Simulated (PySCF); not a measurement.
# doublet [SiF4]−: levels of theory compared

We compute a comparison of 6 runs (U-wB97M-V/6-311+G**, U-wB97X/6-311+G**, UM06-2X/6-311+G**, UM06-L/6-311+G**, UPBE0/6-311+G**, UTPSS/6-311+G**) of doublet [SiF4]−. Input form: a Python script.

The results are computed with PySCF 2.14.0.

**What is known from experiment.**

The values below come from reference works and describe gaseous, tetrahedral SiF₄. The standard enthalpy of formation from the elements is −1615.0 ± 0.8 kJ/mol [1], and a second compilation gives −1614.95 ± 0.85 kJ/mol at 298.15 K [3], which is the same figure before rounding. An older value of −370 kcal/mol at 298.15 K [2] is less negative by some 16 kcal/mol, far outside those uncertainties, and is best set aside. For the Si–F bond length, 155.5 pm [7] stands beside an average of 1.561 ± 0.003 Å [8]. The usual value is close to 1.55 Å, which favours the shorter length and makes the longer one doubtful at the level of its stated uncertainty. The symmetric stretch ν₁ (A₁) is put at 800.8 cm⁻¹ [5] and 800 cm⁻¹ [6], and the antisymmetric stretch ν₃ (F₂) at 1029.6 [5], 1031 [4] and 1031.8 cm⁻¹ [6]. Of the bends, ν₂ (E) is given as 264.2 [5] and 268 cm⁻¹ [6], and ν₄ (F₂) as 388.7 [5], 389.4 [6] and 391 cm⁻¹ [4]. The widest disagreement among these frequencies is thus the 4 cm⁻¹ in ν₂, a mode that is forbidden in the infrared.

Photoelectron spectroscopy of the gas gives a Si 2p binding energy of 111.5 eV [9]. In soft X-ray absorption, Rydberg series converge to limits at 110.8 and 111.4 eV [11]; their separation of 0.6 eV matches the familiar spin–orbit splitting of Si 2p, so that they probably mark the 2p₃/₂ and 2p₁/₂ thresholds. Whether the photoelectron value is read as the 2p₃/₂ line or as the statistically weighted mean of the doublet, it lies about half an electronvolt or more above the corresponding energy from the series limits. It is the better guide to the absolute energy, because a series limit depends on the assignment and extrapolation of the series, whereas the splitting is less affected. The average dipole polarizability of the ground state is 5.45 × 10⁻²⁴ cm³ [10]. This is well above the purely electronic polarizability, roughly 3.3 × 10⁻²⁴ cm³, and the excess probably reflects the vibrational contribution of the strongly polar F₂ modes. A calculation with fixed nuclei omits that contribution and would fall far below the tabulated value.

Sources

[1] a printed reference work, on standard thermodynamic data of inorganic substances
[2] a printed reference work, on heats and free energies of formation of inorganic compounds
[3] a printed reference work, on standard thermochemical values of elements and compounds
[4] a printed reference work, on vibrational frequencies and rotational constants of small molecules
[5] a printed reference work, on vibrational frequencies of tetrahedral halogeno compounds
[6] a printed reference work, on vibrational frequencies of small polyatomic molecules
[7] a printed reference work, on bonding and geometry of period 3 fluorides
[8] a printed reference work, on bond lengths and angles of inorganic molecules
[9] a printed reference work, on core-level binding energies from photoelectron spectroscopy
[10] a printed reference work, on average electric dipole polarizabilities of molecules
[11] a printed reference work, on synchrotron absorption and photoionization spectroscopy of molecules

The runs below aren't set against these values.

**1. Starting point**

The species is [SiF4]− (5 atoms), meant as a doublet with charge -1. SMILES of the parent species: `F[Si](F)(F)F`. The coordinates come from a PBE0-D4/def2-TZVP relaxation. That shape belongs to the parent species and isn't relaxed for this state.

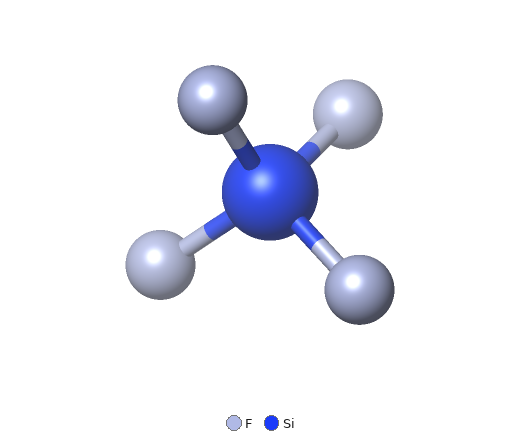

Viewed from a chosen angle; fluorine light blue, silicon blue.

**2. The energy at U-wB97M-V/6-311+G(d,p) (run 1)**

job.py reads:

```python
from pyscf import gto, dft

mol = gto.Mole()
mol.atom = '''
F        0.143200      -0.791930       1.338460
Si       0.000000       0.000000       0.000000
F       -1.047100       1.144420       0.181750
F       -0.477230      -0.967810      -1.129040
F        1.381130       0.615320      -0.391170
'''
mol.basis = '6-311+g**'
mol.charge = -1
mol.max_memory = 1860
mol.spin = 1
mol.verbose = 4
mol.build()

mf = dft.UKS(mol)
mf.xc = 'wb97m-v'
mf.grids.level = 5
mf.conv_tol = 1e-10
mf.nlcgrids.level = 1
mf.kernel()
if not mf.converged:
    mf = mf.newton().run(mf.mo_coeff, mf.mo_occ)

e_final = mf.e_tot
print('Final energy', e_final)
```

Run with:

```
$ OMP_NUM_THREADS=1 python job.py
```

The program printed:

```text
PySCF version 2.14.0

[... 64 lines left out ...]
WARN: HOMO -0.0291201846641229 >= LUMO -0.0291201846641087
[... 46 lines left out ...]
converged SCF energy = -689.112130114749  <S^2> = 0.75027891  2S+1 = 2.0002789
Final energy -689.1121301147487
```

Run time: 2.6 min. Hardware: 1 thread of Arm Neoverse V1, shared host; peak memory 0.74 GiB.

**3. A single-point energy at U-wB97X/6-311+G(d,p) (run 2)**

input.xyz reads:

```xyz
5
F4Si
F      0.143200    -0.791930     1.338460
Si     0.000000     0.000000     0.000000
F     -1.047100     1.144420     0.181750
F     -0.477230    -0.967810    -1.129040
F      1.381130     0.615320    -0.391170
```

calc.py reads:

```python
from pyscf import gto, dft

system = gto.M(
    atom='input.xyz',
    spin=1,
    basis='6-311+g**',
    charge=-1,
    verbose=3,
    max_memory=1860,
)

ks = dft.UKS(system, xc='wb97x')
ks.grids.level = 5
ks.conv_tol = 1e-10
ks.kernel()
if not ks.converged:
    ks = ks.newton().run(ks.mo_coeff, ks.mo_occ)

etot = ks.e_tot
print('Final energy', etot)
```

Run with:

```
$ OMP_NUM_THREADS=1 python calc.py
```

The program printed:

```text
converged SCF energy = -689.111636726603  <S^2> = 0.75079695  2S+1 = 2.0007968
Final energy -689.1116367266029
```

Wall time 58 s (1 thread of Arm Neoverse V1, shared host); peak memory 0.67 GiB.

Runs 3 to 5 aren't shown in full; the table further down has their settings and results.

**4. A single-point energy at UTPSS/6-311+G(d,p) (run 6)**

job.py reads:

```python
from pyscf import gto, dft

system = gto.M(
    atom='''
F      0.143200    -0.791930     1.338460
Si     0.000000     0.000000     0.000000
F     -1.047100     1.144420     0.181750
F     -0.477230    -0.967810    -1.129040
F      1.381130     0.615320    -0.391170
''',
    verbose=4,
    basis='6-311+g**',
    charge=-1,
    max_memory=1860,
    spin=1,
)

myscf = dft.UKS(system)
myscf.xc = 'tpss'
myscf.conv_tol = 1e-10
myscf.grids.level = 5
myscf.kernel()
if not myscf.converged:
    myscf = myscf.newton().run(myscf.mo_coeff, myscf.mo_occ)

e_tot = myscf.e_tot
print('E(%s) = %.9f' % ('TPSS', e_tot))
```

Run with:

```
$ OMP_NUM_THREADS=1 python job.py
```

The program printed:

```text
PySCF version 2.14.0

[... 55 lines left out ...]
WARN: HOMO -0.0578518806136259 >= LUMO -0.0578518806136685
[... 46 lines left out ...]
converged SCF energy = -689.253371555079  <S^2> = 0.75016362  2S+1 = 2.0001636
E(TPSS) = -689.253371555
```

Run time: 1.8 min. Hardware: 1 thread of Arm Neoverse V1, shared host; peak memory 0.7 GiB.

**5. All runs side by side**

| run | level | nlc grid | energy (Eh) | HOMO energy (eV) | LUMO energy (eV) | ⟨S²⟩ | wall time |
| --- | --- | --- | --- | --- | --- | --- | --- |
| 1 | U-wB97M-V/6-311+G** | 1 | -689.112130 | 1.11 | 4.64 | 0.750 | 2.6 min |
| 2 | U-wB97X/6-311+G** | – | -689.111637 | 1.19 | 4.99 | 0.751 | 58 s |
| 3 | UM06-2X/6-311+G** | – | -689.071259 | 1.56 | 3.40 | 0.751 | 1.8 min |
| 4 | UM06-L/6-311+G** | – | -689.121610 | 2.95 | 3.84 | 0.751 | 2.1 min |
| 5 | UPBE0/6-311+G** | – | -688.715733 | 2.09 | 3.54 | 0.750 | 44 s |
| 6 | UTPSS/6-311+G** | – | -689.253372 | 2.58 | 2.86 | 0.750 | 1.8 min |

**6. Summary of results**

```
                                 quantity          value
                      run 6: total energy  -689.25337 Eh
run 6: HOMO energy (highest over α and β)        2.58 eV
 run 6: LUMO energy (lowest over α and β)        2.86 eV
                              run 6: ⟨S²⟩          0.750
```

In words: Totals of different functionals can't be ranked against each other. In runs 1, 2, 3, 4, 5, 6 the HOMO lies above zero, so the outermost electron may be held by the basis alone. All runs together took 10 min, the longest 2.6 min.
